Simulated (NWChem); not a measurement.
# triplet CS: levels of theory compared

Wanted: a comparison of 6 runs (UHF/cc-pVTZ, U-revPBE/cc-pVTZ, UBLYP/cc-pVTZ, UMP2/cc-pVTZ, UCCSD/cc-pVTZ, UCCSD(T)/cc-pVTZ) of triplet CS. 

Program for the calculation: NWChem 7.3.0.

**What is known from experiment.**

Carbon monosulfide is a diatomic molecule, described here in the gas phase. The values are compiled ones from reference works.

The equilibrium distance between carbon and sulfur is given as 1.53 Å [5], and a second compilation puts the bond length at 1.5349 Å [7], which rounds to the same figure. The rotational constant of the vibrational ground state, B₀, is 0.817085 cm⁻¹ [9]. Zero-point vibration makes B₀ smaller, by roughly 0.4 %, than the constant Bₑ that follows from a calculated equilibrium bond length.

The electric dipole moment is listed as 1.958 D [4] and as 1.98 D [5], a difference of about 0.02 D.

For the first ionisation energy, one compilation gives 11.33 ± 0.01 eV [1] and another 11.71 eV [2]. The higher figure is an old one and lies well above the usual value of about 11.3 eV, so the lower is to be preferred. Electron spectroscopy gives a vertical ionisation energy of 11.4 eV for the outermost valence shell [3]; this refers to ionisation at the geometry of the neutral molecule, and is to be compared with a calculation in which the ion is not allowed to relax. The electron affinity is small, at 0.21 eV [6] or 0.20 eV [2].

The energy needed to break the molecule into its atoms is listed as 173.6 ± 3.5 kcal/mol [7], an old value; more recent work places it slightly lower. The proton affinity, which measures the energy released when the gaseous molecule takes up a proton, is 791.5 kJ/mol [8].

Sources

[1] a printed reference work, on ionization potentials of gas-phase molecules
[2] a printed reference work, on absolute electronegativity and hardness of atoms and ligands
[3] a printed reference work, on molecular photoionization in astrophysics and aeronomy
[4] a printed reference work, on electric dipole moments of small molecules
[5] a printed reference work, on bond lengths and dipole moments of small molecules
[6] a printed reference work, on molecular dipole moments, polarizabilities and electron affinities
[7] a printed reference work, on bond lengths and energies of heteronuclear diatomics
[8] a printed reference work, on gas-phase proton affinities of small molecules
[9] a printed reference work, on infrared, rotational and Raman spectroscopy of small molecules

The runs below aren't set against these values.

## 1. The system as given

The species is CS (2 atoms), meant as a triplet with charge 0. SMILES of the parent species: `[C-]#[S+]`. The bond length is the one measured for the parent species. That shape belongs to the parent species and isn't relaxed for this state.

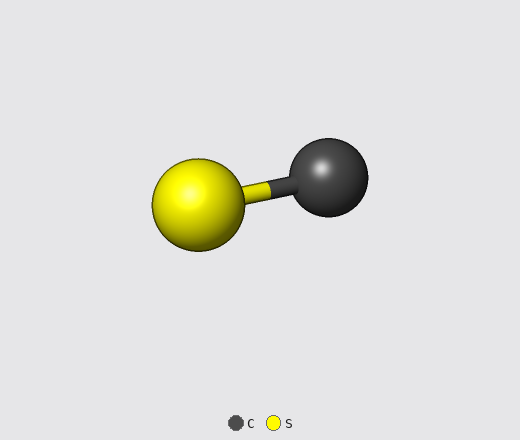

The structure, seen from a chosen angle (carbon dark grey, sulfur yellow).

## 2. A single-point energy at UHF/cc-pVTZ (run 1)

The input, cs.nw:

```
start cs
title "carbon monosulfide"
memory total 2200 mb

geometry units atomic noautosym nocenter noautoz
  C   0.00000000  0.00000000  0.00000000
  S   0.00000000  0.00000000  2.90061811
end

basis spherical bse
  * library cc-pVTZ
end

scf
  triplet
  uhf
  thresh 1e-08
  maxiter 80
end

task scf energy
```

On the command line:

```sh
nwchem cs.nw > cs.out
```

Log:

```text
[...]
  functions       =    64
[...]
  wavefunction    = UHF
[...]
         Total SCF energy =   -435.269827368311
      One electron energy =   -665.776948204086
      Two electron energy =    197.410726770993
 Nuclear repulsion energy =     33.096394064781
                       Sz =      1.0000
                 Sz(Sz+1) =      2.0000
                      S^2 =      2.3761
[...]
```

Run time: 52 s. Hardware: 1 thread of Intel Xeon Platinum 8488C (Sapphire Rapids), shared host; peak memory 0.099 GiB.

## 3. The energy at U-revPBE/cc-pVTZ (run 2)

The input, cs.xyz:

```xyz
2

C      0.000000     0.000000     0.000000
S      0.000000     0.000000     1.534941
```

The input, cs.nw:

```
start cs
memory total 2200 mb
geometry noautosym nocenter noautoz
  load cs.xyz
end
basis "ao basis" spherical bse
  * library cc-pVTZ
end
dft
  xc revpbe cpbe96
  mult 3
  grid xfine
  convergence energy 1e-08
  maxiter 100
  mulliken
  print medium
end
task dft energy
```

On the command line:

```sh
nwchem cs.nw > cs.out
```

Log:

```text
[...]
          Wavefunction type:  spin polarized.
          No. of atoms     :     2
          No. of electrons :    22
[...]
          Charge           :     0
          Spin multiplicity:     3
[...]
          AO basis - number of functions:    64
[...]
              XC Information
              --------------
                        RevPBE Exchange Functional  1.000
            Perdew 1991 LDA Correlation Functional  1.000 local
           PerdewBurkeErnz. Correlation Functional  1.000 non-local
[...]
 d= 0,ls=0.0,diis     1   -435.9918870236 -4.69D+02  8.54D-03  1.30D-01     3.0
[...]
 d= 0,ls=0.5,diis    25   -436.0435136500 -5.68D-09  6.33D-07  1.95D-09    50.1
[...]
         Total DFT energy =     -436.043513652937
      One electron energy =     -665.861332415377
           Coulomb energy =      227.633756874611
    Exchange-Corr. energy =      -30.912334588629
 Nuclear repulsion energy =       33.096396476458
[...]
      Total Density - Mulliken Population Analysis
     ---------------------------------------------
    Atom       Charge   Shell Charges
 -----------   ------   -------------------------------------------------------
    1 C    6     6.07   1.95  0.21  0.85  0.38  0.74  1.30  0.59  0.01  0.05  0.00
    2 S   16    15.93   2.00  1.84  0.24  1.16  0.58  5.80  0.88  2.25  1.01  0.05  0.09  0.01
[...]
      <S2> =      2.0202 (Exact =     2.0000)
[...]
```

It took 53 s on 1 thread of Intel Xeon Platinum 8488C (Sapphire Rapids), shared host; peak memory 0.11 GiB.

Runs 3 to 5 aren't shown in full; the table further down has their settings and results.

## 4. The energy at UCCSD(T)/cc-pVTZ (run 6)

The input, nw.nw:

```
start nw
memory 2200 mb

geometry units angstrom noautosym nocenter noautoz
C     0.000000    0.000000    0.000000
S     0.000000    0.000000    1.534941
end

basis "ao basis" spherical bse
* library cc-pVTZ
end

scf
triplet
uhf
thresh 1e-08
maxiter 80
noprint "final vectors analysis"
end

tce
scf
ccsd(t)
freeze core 6
maxiter 60
end

task tce
```

On the command line:

```sh
nwchem nw.nw > nw.out
```

Log:

```text
[...]
  functions       =    64
[...]
  wavefunction    = UHF
[...]
         Total SCF energy =   -435.269827357696
      One electron energy =   -665.776953012695
      Two electron energy =    197.410729178540
 Nuclear repulsion energy =     33.096396476458
                       Sz =      1.0000
                 Sz(Sz+1) =      2.0000
                      S^2 =      2.3761
[...]
         Wavefunction type : Unrestricted Hartree-Fock
          No. of electrons :    22
[...]
         Spin multiplicity : triplet
[...]
 CCSD total energy / hartree       =      -435.547731512305973
[...]
 CCSD[T] total energy / hartree       =      -435.565247629757664
[...]
 CCSD(T) total energy / hartree       =      -435.563727829427648
[...]
```

Run time: 71 s. Hardware: 1 thread of Intel Xeon Platinum 8488C (Sapphire Rapids), shared host; peak memory 0.49 GiB.

## 5. All runs side by side

| run | level | iteration cap | module | energy (Eh) | HOMO energy (eV) | ⟨S²⟩ | wall time |
| --- | --- | --- | --- | --- | --- | --- | --- |
| 1 | UHF/cc-pVTZ | 80 | scf | -435.269827 | -8.57 | 2.376 | 52 s |
| 2 | U-revPBE/cc-pVTZ | 100 | dft | -436.043514 | -3.94 | 2.020 | 53 s |
| 3 | UBLYP/cc-pVTZ | 100 | dft | -436.114062 | -3.80 | 2.013 | 44 s |
| 4 | UMP2/cc-pVTZ | 80 | mp2 | -435.508185 | -8.57 | 2.376 | 53 s |
| 5 | UCCSD/cc-pVTZ | 80 | tce | -435.547732 | -8.57 | 2.376 | 65 s |
| 6 | UCCSD(T)/cc-pVTZ | 80 | tce | -435.563728 | – | 2.376 | 71 s |

## 6. Results

| quantity | value |
| --- | --- |
| run 6: total energy | -435.56373 Eh |
| run 6: correlation energy (6 core orbitals frozen) | -293.9 mEh |
| run 6: (T) correction | -16.00 mEh |
| run 6: ⟨S²⟩ of the reference determinant | 2.376 |

**Reading.** Below the UHF energy at the same shape and in the same basis (cc-pVTZ): UMP2 -238.4 mEh; UCCSD -277.9 mEh; UCCSD(T) -293.9 mEh. Over runs 1, 2, 3 the dipole moment (its size) runs from 0.07 D (U-revPBE/cc-pVTZ) to 0.53 D (UHF/cc-pVTZ). The two dipoles point in opposite directions. Totals of different functionals can't be ranked against each other. Spin contamination of the reference: run 1 ⟨S²⟩ = 2.38, run 4 ⟨S²⟩ = 2.38, run 5 ⟨S²⟩ = 2.38, run 6 ⟨S²⟩ = 2.38. All runs together took 5.6 min, the longest 71 s.
